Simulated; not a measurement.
**IF (iodine monofluoride) at CCSDT(Q)/STO-3G**

What is the energy change on altering one bond length of IF (iodine monofluoride) at CCSDT(Q)/STO-3G? 

The calculation is run with an electronic-structure code.

38 further runs of the same task are left out: 9 that didn't finish, 29 set aside as unsound or not needed.

**Experimental background.**

Q: How long is the bond?
A: Microwave spectroscopy gives an equilibrium distance rₑ of 1.9097813 ± 0.0000038 Å, a compiled value [4] that compares directly with the minimum of a calculated potential curve. An older compiled length, 1.906 Å [5], is about 0.004 Å shorter and is best set aside.

Q: How strong is the bond?
A: Reference works give a dissociation energy of 66.2 kcal/mol [6] and an experimental bond energy of 67.0 kcal/mol [7]. The calculated well depth should lie higher than a dissociation energy from the ground vibrational level by the zero-point energy, roughly 0.9 kcal/mol. Leaving out spin-orbit coupling raises the calculated bond energy by a further 7 kcal/mol or so, mainly because the free iodine atom is then not stabilised.

Q: What is the enthalpy of formation?
A: For the gas formed from the elements, compiled values are −94.8 ± 3.8 kJ/mol at 298 K [2] and a standard value of −22.86 kcal/mol [1]; these agree within the stated uncertainty. At 0 K they are −92.9 ± 3.8 kJ/mol [2] and −22.192 ± 0.9 kcal/mol [3], which are nearly identical once converted.

Q: How much energy removes an electron?
A: The compiled first ionization energy is 10.62 eV, from experimental work of 1984 [2]. Spin-orbit splitting of the cation's ²Π ground state lowers the first threshold by roughly 0.3 eV relative to a calculation without it.

Sources

[1] a printed reference work, on standard formation enthalpies of inorganic substances
[2] a printed reference work, on gas-phase ionization energies and ion formation enthalpies
[3] a printed reference work, on enthalpies of formation of small gas molecules
[4] a printed reference work, on nuclear moments and diatomic microwave bond lengths
[5] a printed reference work, on bond force constants and lengths of diatomic molecules
[6] a printed reference work, on thermodynamic properties of gaseous interhalogen compounds
[7] a printed reference work, on polar covalence and bond energies of gaseous halides

This is context; the session makes no direct comparison.

**1. Starting point**

IF has 2 atoms, charge 0, and is taken as a singlet. As SMILES, `FI`. Geometry: the measured bond length.

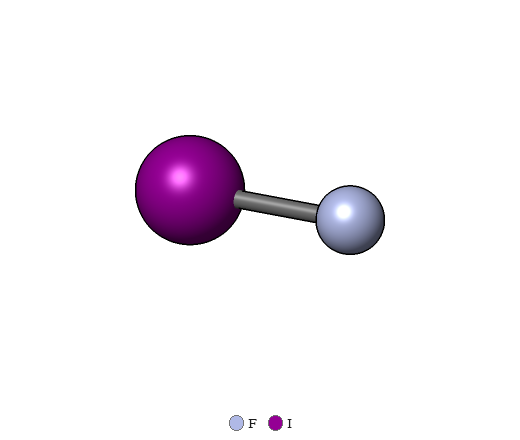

The structure, seen from a chosen angle (fluorine light blue, iodine purple).

**2. A single-point energy at CCSDT(Q)/STO-3G**

The input, run.yaml:

```yaml
crystal:
  periodic: [false, false, false]
  atoms:
    - {symbol: F, position_ang: [0.000000, 0.000000, 0.000000]}
    - {symbol: I, position_ang: [0.000000, 0.000000, 1.909759]}
basis:
  gaussian:
    orbitals: STO-3G
correlation:
  method: ccsdt_q
  frozen_orbitals: {F: 1, I: 18}
accuracy: high
scf:
  omitted_lower_state_checks: [cluster_reference, increment]
```

Launch:

```
dft run run.yaml --threads 1 --pin off --max-ram 2610MiB --events-out events.jsonl --progress --plain --runs-dir runs
```

Standard output:

```text
Warning: RAYON_NUM_THREADS=1 ignored (pool sized by the plan → 1); use --threads N
Functional definition: HF
  name "HF"
  exchange = exact_x
  correlation = 0
these checks for a lower state are left out or cut short: cluster_reference, increment
414 factors; integrals over basis functions are off by at most 5.2e-9 eV
mean field evaluation 1: about -189082.1876 eV, gradient 9.2e0 eV
mean field evaluation 2: about -189082.2636 eV, gradient 9.3e0 eV
mean field evaluation 4: about -189082.8044 eV, gradient 2.8e-1 eV
mean field evaluation 8: about -189082.8053 eV, gradient 2.8e-4 eV
mean field -189082.80534704 eV, -6948.6649315749 hartree, gradient 1.8e-8 eV, S^2 0.000000; 0 other end points of the search recorded, 0 dependent functions left out
19 core orbitals not correlated: weight in the atoms' cores, before any rotation towards them, 1.000 or more for the frozen orbitals, at most 0.000 for the correlated occupied ones
reference -189082.80534704 eV, -6948.6649315749 hartree; 12, 12 occupied and 1, 1 virtual orbitals, 414 factors
second order -0.76439764 eV of doubles, -0.00000000 eV of singles
cycle   1  -1.00056594 eV  change   -2.4e-1 eV  update   5.1e-2
cycle   2  -1.16639071 eV  change   -1.7e-1 eV  update   2.3e-2
cycle   3  -1.16690118 eV  change   -5.1e-4 eV  update   2.7e-3
cycle   4  -1.16826814 eV  change   -1.4e-3 eV  update   1.2e-3
cycle   5  -1.16784819 eV  change    4.2e-4 eV  update   5.8e-4
cycle   6  -1.16819618 eV  change   -3.5e-4 eV  update   1.8e-4
cycle   7  -1.16816127 eV  change    3.5e-5 eV  update   3.2e-5
cycle   8  -1.16816250 eV  change   -1.2e-6 eV  update   6.1e-6
cycle   9  -1.16816496 eV  change   -2.5e-6 eV  update   7.0e-7
cycle  10  -1.16816460 eV  change    3.6e-7 eV  update   8.5e-8
cycle  11  -1.16816451 eV  change    9.3e-8 eV  update   2.8e-8
cycle  12  -1.16816453 eV  change   -2.2e-8 eV  update   1.2e-8
cycle  13  -1.16816427 eV  change    2.6e-7 eV  update   5.2e-8
cycle  14  -1.16816414 eV  change    1.3e-7 eV  update   1.7e-8
cycle  15  -1.16816414 eV  change   -2.8e-9 eV  update   2.2e-9
cycle  16  -1.16816414 eV  change   -1.5e-9 eV  update  9.3e-10
perturbative correction 0.00000000 eV, 0.0000000000 hartree
Total energy: -189083.97351118 eV, -6948.7078608154 hartree
Checks for a lower state left out: cluster_reference, increment
```

Run time: 0.4 s. Hardware: 1 thread of Arm Neoverse V2, shared host.

**3. The distorted shape**

The input, in.yaml:

```yaml
crystal:
  periodic: [false, false, false]
  atoms:
    - {symbol: F, position_ang: [0.000000, 0.000000, -0.477441]}
    - {symbol: I, position_ang: [0.000000, 0.000000, 1.909759]}
basis:
  gaussian:
    orbitals: STO-3G
correlation:
  method: ccsdt_q
  frozen_orbitals: {F: 1, I: 18}
accuracy: high
scf:
  omitted_lower_state_checks: [cluster_reference, increment]
```

Launch:

```
dft run in.yaml --threads 1 --pin off --max-ram 2610MiB --events-out events.jsonl --progress --plain --runs-dir runs
```

Standard output:

```text
Warning: RAYON_NUM_THREADS=1 ignored (pool sized by the plan → 1); use --threads N
[... 4 set-up lines as earlier in the session ...]
these checks for a lower state are left out or cut short: cluster_reference, increment
396 factors; integrals over basis functions are off by at most 2.2e-8 eV
mean field evaluation 1: about -189079.1874 eV, gradient 1.4e1 eV
mean field evaluation 2: about -189079.2237 eV, gradient 1.4e1 eV
mean field evaluation 4: about -189080.9628 eV, gradient 1.6e-1 eV
mean field evaluation 8: about -189080.9629 eV, gradient 1.6e-4 eV
mean field -189080.96286064 eV, -6948.5972214487 hartree, gradient 1.4e-9 eV, S^2 0.000000; 0 other end points of the search recorded, 0 dependent functions left out; unrestricted orbitals would lower it
19 core orbitals not correlated: weight in the atoms' cores, before any rotation towards them, 1.000 or more for the frozen orbitals, at most 0.000 for the correlated occupied ones
reference -189080.96286064 eV, -6948.5972214487 hartree; 12, 12 occupied and 1, 1 virtual orbitals, 396 factors
second order -1.63313079 eV of doubles, -0.00000000 eV of singles
cycle   1  -1.84752488 eV  change   -6.6e-1 eV  update   1.1e-1
cycle   2  -2.22835737 eV  change   -3.8e-1 eV  update   6.6e-2
cycle   3  -2.76777029 eV  change   -5.4e-1 eV  update   4.0e-2
cycle   4  -2.72029907 eV  change    4.7e-2 eV  update   4.3e-3
cycle   5  -2.75989775 eV  change   -4.0e-2 eV  update   2.7e-3
cycle   6  -2.73560931 eV  change    2.4e-2 eV  update   1.7e-3
cycle   7  -2.77423550 eV  change   -3.9e-2 eV  update   1.2e-3
cycle   8  -2.74309556 eV  change    3.1e-2 eV  update   2.4e-3
cycle   9  -2.73968914 eV  change    3.4e-3 eV  update   2.5e-4
cycle  10  -2.74398397 eV  change   -4.3e-3 eV  update   4.6e-4
cycle  11  -2.74540066 eV  change   -1.4e-3 eV  update   1.2e-4
cycle  12  -2.74544550 eV  change   -4.5e-5 eV  update   3.9e-6
cycle  13  -2.74544565 eV  change   -1.5e-7 eV  update   5.8e-8
cycle  14  -2.74544575 eV  change   -9.6e-8 eV  update   1.8e-8
cycle  15  -2.74544510 eV  change    6.4e-7 eV  update   1.0e-7
cycle  16  -2.74544442 eV  change    6.8e-7 eV  update   5.4e-8
cycle  17  -2.74544444 eV  change   -1.9e-8 eV  update   3.2e-9
cycle  18  -2.74544444 eV  change    4.1e-9 eV  update   1.4e-9
cycle  19  -2.74544444 eV  change  -6.4e-10 eV  update  6.9e-10
perturbative correction 0.00000000 eV, 0.0000000000 hartree
WARN: these amplitudes may be one of several solutions (largest doubles amplitude 0.42, level shift 5.04 eV)
Total energy: -189083.70830508 eV, -6948.6981146709 hartree
Checks for a lower state left out: cluster_reference, increment
```

Run time: 0.4 s. Hardware: 1 thread of Arm Neoverse V2, shared host.

**4. Summary of results**

At CCSDT(Q)/STO-3G, 19 core orbitals frozen:

| quantity | value |
| --- | --- |
| first shape: total energy | -6948.70786 Eh |
| first shape: correlation energy (19 core orbitals frozen) | -42.9 mEh |
| first shape: T1 diagnostic | 0.005 |
| distorted shape: total energy | -6948.69811 Eh |
| distorted shape: correlation energy (19 core orbitals frozen) | -100.9 mEh |
| distorted shape: T1 diagnostic | 0.008 |
| energy change with the F1–I2 bond stretched from 1.910 to 2.387 Å | 0.265 eV |

With the F1–I2 bond stretched from 1.910 to 2.387 Å the energy rises by 0.27 eV (6.1 kcal/mol). The first shape isn't relaxed at this level, so the change isn't measured from a minimum. The minimal basis adds a large error of its own. Relativity is left out (first shape) although the molecule holds a heavy atom. The restricted solution (distorted shape) is unstable to spin breaking: an unrestricted one lies lower. Relativity is left out (distorted shape) although the molecule holds a heavy atom.
